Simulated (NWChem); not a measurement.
**One shape, several levels: triplet C2H6S**

Aim: a comparison of 4 runs (UCAM-B3LYP/cc-pVDZ, U-wB97X/cc-pVDZ, UB2PLYP/cc-pVDZ, UMP3/cc-pVDZ) of triplet C2H6S. 

The calculation is run with NWChem 7.3.0.

**Experimental background.**

Ionisation of the gas-phase molecule gives a first ionisation potential of 8.685 ± 0.005 eV in one reference work [1] and 8.70 eV in another [2]. For electron attachment, a compiled electron affinity of −3.30 eV [2] places the anion above the neutral molecule.

Dipole measurements are represented by two compiled moments, 1.554 D [3] and 1.50 D [4]. The lower one is an older value, and later measurements support the higher.

Structural work gives a C–S–C angle of 99.0° [6], as quoted in a reference work on molecular geometry.

Proton NMR places the methyl resonance at 2.1 ppm [7], also a compiled value. Tabled shifts of this kind are normally measured in solution, so it should be compared with a calculation for the isolated molecule only with care.

Thermochemistry gives a standard enthalpy of formation of −37.24 kJ/mol for the gas [5]. To compare it with a static calculation by way of the atomisation energy, the molecule's zero-point energy has to be included; this lowers the atomisation energy by roughly 2 eV.

Gas-phase protonation at sulfur gives a proton affinity of 839.7 kJ/mol, compiled from work of 1980 [8]. This rests on an old scale, and the modern evaluated value is about 9 kJ/mol lower. Zero-point motion of the added proton also puts the proton affinity below the static protonation energy, by roughly 25 kJ/mol.

All these values are taken from reference works.

Sources

[1] a printed reference work, on ionization potentials of molecular species
[2] a printed reference work, on absolute electronegativity and hardness of atoms and ligands
[3] a printed reference work, on physical properties of adsorbate gases and vapors
[4] a printed reference work, on electric dipole moments of carbon-containing molecules
[5] a printed reference work, on thermodynamic data of sulfur compounds
[6] a printed reference work, on molecular geometry and bond angles from electron pair domains
[7] a printed reference work, on proton NMR shifts, units and azeotrope tables
[8] a printed reference work, on basicity and complexation of saturated heterocycles

The runs below aren't set against these values.

**1. The molecule**

The species is C2H6S (9 atoms), meant as a triplet with charge 0. As SMILES of the parent species, `CSC`. The coordinates come from a PBE0-D4/def2-TZVP relaxation. That shape belongs to the parent species and isn't relaxed for this state.

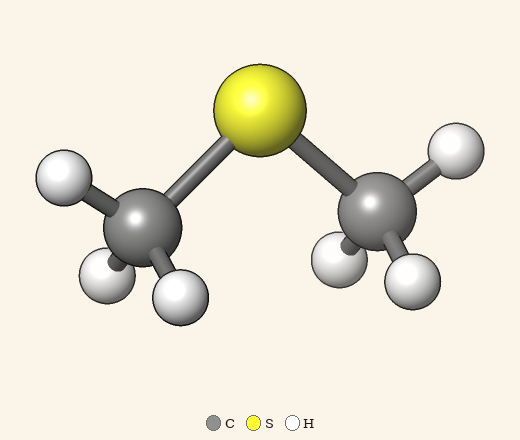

Viewed from a chosen angle; carbon grey, sulfur yellow, hydrogen white.

**2. A single-point energy at UCAM-B3LYP/cc-pVDZ (run 1)**

c2h6s.xyz

```xyz
9
C2H6S energy
C     -0.474900     1.046900    -0.732500
S      0.826500    -0.185400    -0.836000
C      0.522600    -1.063400     0.700100
H     -1.461300     0.579200    -0.706700
H     -0.404700     1.666000    -1.627400
H     -0.347400     1.684100     0.145100
H     -0.474300    -1.508800     0.710500
H      1.262800    -1.861300     0.767400
H      0.639300    -0.403800     1.562500
```

run.py

```python
from ase.io import read
from ase.calculators.nwchem import NWChem

mol = read('c2h6s.xyz')

calc = NWChem(
    label='c2h6s',
    theory='dft',
    memory='2200 mb',
    basis='cc-pVDZ',
    basispar='spherical bse',
    dft={'xc': 'xcamb88 1.00 lyp 0.81 vwn_5 0.19 hfexch 1.00', 'cam': '0.33 cam_alpha 0.19 cam_beta 0.46', 'mult': '3', 'grid': 'xfine', 'convergence': 'energy 1e-08', 'direct': None, 'iterations': '100', 'mulliken': None, 'print': 'low'},
    task='energy',
)
mol.calc = calc

print(f"energy = {mol.get_potential_energy():.6f} eV")
```

Command:

```console
export ASE_NWCHEM_COMMAND="nwchem PREFIX.nwi > PREFIX.nwo"
python run.py
```

What it wrote:

```text
energy = -13000.554629 eV
```

The calculator wrote c2h6s.nwi:

```
title "c2h6s"

permanent_dir c2h6s

scratch_dir c2h6s

start c2h6s

geometry units angstrom nocenter noautosym noautoz
  C  -4.7489999999999999e-01 1.0468999999999999e+00 -7.3250000000000004e-01
  S  8.2650000000000001e-01 -1.8540000000000001e-01 -8.3599999999999997e-01
  C  5.2259999999999995e-01 -1.0633999999999999e+00 7.0009999999999994e-01
  H  -1.4613000000000000e+00 5.7920000000000005e-01 -7.0669999999999999e-01
  H  -4.0470000000000000e-01 1.6659999999999999e+00 -1.6274000000000000e+00
  H  -3.4739999999999999e-01 1.6840999999999999e+00 1.4510000000000001e-01
  H  -4.7430000000000000e-01 -1.5087999999999999e+00 7.1050000000000002e-01
  H  1.2627999999999999e+00 -1.8613000000000000e+00 7.6739999999999997e-01
  H  6.3929999999999998e-01 -4.0379999999999999e-01 1.5625000000000000e+00
end

memory 2200 mb

basis spherical bse noprint
   * library cc-pVDZ
end

dft
  xc xcamb88 1.00 lyp 0.81 vwn_5 0.19 hfexch 1.00
  cam 0.33 cam_alpha 0.19 cam_beta 0.46
  mult 3
  grid xfine
  convergence energy 1e-08
  direct
  iterations 100
  mulliken
  print low
end

task dft energy
```

c2h6s.nwo:

```text
Northwest Computational Chemistry Package (NWChem) 7.3.0
             --------------------------------------------------------

           Job information
           ---------------

    nwchem branch   = 7.3.0
    use scalapack   = T
    input           = c2h6s.nwi
    prefix          = c2h6s.
    data base       = c2h6s/c2h6s.db
    status          = startup
    nproc           =        1

           Memory information
           ------------------

    heap     =     72089594 doubles =      550.0 Mbytes
    stack    =     72089599 doubles =      550.0 Mbytes
    global   =    144179200 doubles =     1100.0 Mbytes (distinct from heap & stack)
    total    =    288358393 doubles =     2200.0 Mbytes
    verify   = yes
    hardfail = no

[... 37 lines left out ...]
            Nuclear Dipole moment (a.u.)
[... 89 lines left out ...]
   convergence    iter        energy       DeltaE   RMS-Dens  Diis-err    time
[... 13 lines left out ...]
         Total DFT energy =     -477.761574410485
      One electron energy =     -876.443780278216
           Coulomb energy =      326.024023831737
    Exchange-Corr. energy =      -38.738891930362
 Nuclear repulsion energy =      111.397073966355
[... 41 lines left out ...]
     ------------------------------------------
      Spin Density - Lowdin Population Analysis
     ------------------------------------------

    Atom       Charge   Shell Charges
 -----------   ------   -------------------------------------------------------
    1 C    6     0.18   0.00  0.06  0.01  0.08  0.01  0.03
    2 S   16     1.41  -0.00  0.00  0.01  0.01  0.00  0.68  0.53  0.18
    3 C    6     0.18   0.00  0.06  0.01  0.08  0.01  0.03
[... 5 lines of this table left out ...]
    9 H    1     0.05   0.02  0.02  0.01

     --------------------------
     Expectation value of S2:
     --------------------------
      <S2> =      2.0047 (Exact =     2.0000)

 Task  times  cpu:       50.9s     wall:       50.9s
 Total times  cpu:       50.9s     wall:       50.9s
```

Run time: 52 s. Hardware: 1 thread of AMD EPYC 9R45 (Zen 5), shared host; peak memory 0.14 GiB.

**3. A single-point energy at U-wB97X/cc-pVDZ (run 2)**

geom.xyz

```xyz
9
C2H6S wB97X
C     -0.474900     1.046900    -0.732500
S      0.826500    -0.185400    -0.836000
C      0.522600    -1.063400     0.700100
H     -1.461300     0.579200    -0.706700
H     -0.404700     1.666000    -1.627400
H     -0.347400     1.684100     0.145100
H     -0.474300    -1.508800     0.710500
H      1.262800    -1.861300     0.767400
H      0.639300    -0.403800     1.562500
```

geom.nw

```
echo
start geom
title "C2H6S wB97X"
memory 2200 mb

geometry units angstrom noautosym nocenter noautoz
   load geom.xyz
end

basis spherical bse
   C library cc-pVDZ
   S library cc-pVDZ
   H library cc-pVDZ
end

dft
   xc wb97x
   mult 3
   grid xfine
   convergence energy 1e-08
   maxiter 100
   mulliken
   noprint "final vectors analysis"
end

task dft energy
```

Command:

```console
nwchem geom.nw > geom.out
```

What it wrote:

```text
[...]
          Wavefunction type:  spin polarized.
          No. of atoms     :     9
          No. of electrons :    34
[...]
          Charge           :     0
          Spin multiplicity:     3
[...]
          AO basis - number of functions:    76
[...]
              XC Information
              --------------
                       wb97x  Method XC Functional
                     Hartree-Fock (Exact) Exchange  1.000
                         wb97x Exchange Functional  1.000
                      wb97x Correlation Functional  1.000
[...]
 d= 0,ls=0.0,diis     1   -477.7348997680 -5.89D+02  1.21D-02  6.82D-02     5.3
[...]
 d= 0,ls=0.0,diis    11   -477.7786518836 -4.92D-09  4.16D-06  2.72D-10    57.9
[...]
         Total DFT energy =     -477.778651883626
      One electron energy =     -876.475940682762
           Coulomb energy =      326.061811501387
    Exchange-Corr. energy =      -38.761596668606
 Nuclear repulsion energy =      111.397073966355
[...]
      Total Density - Mulliken Population Analysis
     ---------------------------------------------
    Atom       Charge   Shell Charges
 -----------   ------   -------------------------------------------------------
    1 C    6     6.15   2.01  0.67  0.41  2.08  0.94  0.04
    2 S   16    15.97   2.00  2.03  0.93  0.89  6.01  2.21  1.67  0.23
    3 C    6     6.15   2.01  0.67  0.41  2.08  0.94  0.04
    4 H    1     0.96   0.73  0.20  0.03
    5 H    1     0.95   0.74  0.19  0.03
    6 H    1     0.96   0.73  0.20  0.03
    7 H    1     0.96   0.73  0.20  0.03
    8 H    1     0.95   0.74  0.19  0.03
    9 H    1     0.96   0.73  0.20  0.03
[...]
      <S2> =      2.0056 (Exact =     2.0000)
[...]
```

Run time: 59 s. Hardware: 1 thread of AMD EPYC 9R45 (Zen 5), shared host; peak memory 0.14 GiB.

Run 3 isn't shown in full; the table further down has it.

**4. A single-point energy at UMP3/cc-pVDZ (run 4)**

c2h6s.nw

```
start c2h6s
title "C2H6S"
memory stack 880 mb heap 220 mb global 1100 mb
charge 0

geometry units angstrom noautosym nocenter noautoz
 C       -0.474900       1.046900      -0.732500
 S        0.826500      -0.185400      -0.836000
 C        0.522600      -1.063400       0.700100
 H       -1.461300       0.579200      -0.706700
 H       -0.404700       1.666000      -1.627400
 H       -0.347400       1.684100       0.145100
 H       -0.474300      -1.508800       0.710500
 H        1.262800      -1.861300       0.767400
 H        0.639300      -0.403800       1.562500
end

basis spherical bse
 * library cc-pVDZ
end

scf
 triplet
 uhf
 thresh 1e-08
 maxiter 80
end

tce
 scf
 mbpt3
 freeze core 7
 maxiter 60
end

task tce
```

Command:

```console
nwchem c2h6s.nw > c2h6s.out
```

What it wrote:

```text
[...]
  functions       =    76
[...]
  wavefunction    = UHF
[...]
         Total SCF energy =   -476.556254779817
      One electron energy =   -876.026630589178
      Two electron energy =    288.073301843006
 Nuclear repulsion energy =    111.397073966355
                       Sz =      1.0000
                 Sz(Sz+1) =      2.0000
                      S^2 =      2.0178
[...]
         Wavefunction type : Unrestricted Hartree-Fock
          No. of electrons :    34
[...]
         Spin multiplicity : triplet
[...]
```

Run time: 32 s. Hardware: 1 thread of AMD EPYC 9R45 (Zen 5), shared host; peak memory 0.94 GiB.

**5. All runs side by side**

```
run               level  frozen core orbitals  integration grid  energy (Eh)   ⟨S²⟩  wall time
  1  UCAM-B3LYP/cc-pVDZ                     –             xfine  -477.761574  2.005       52 s
  2     U-wB97X/cc-pVDZ                     –             xfine  -477.778652  2.006       59 s
  3     UB2PLYP/cc-pVDZ                     7             xfine  -477.564185  2.008       40 s
  4        UMP3/cc-pVDZ                     7                 –  -477.017935  2.018       32 s
```

**6. Results**

```
                                                         quantity          value
                                              run 4: total energy  -477.01793 Eh
run 4: HOMO energy (Hartree–Fock orbitals) (highest over α and β)       -3.10 eV
 run 4: LUMO energy (Hartree–Fock orbitals) (lowest over α and β)        0.63 eV
               run 4: correlation energy (7 core orbitals frozen)     -461.7 mEh
                         run 4: ⟨S²⟩ of the reference determinant          2.018
```

Totals of different functionals can't be ranked against each other. All runs together took 3 min, the longest 59 s.
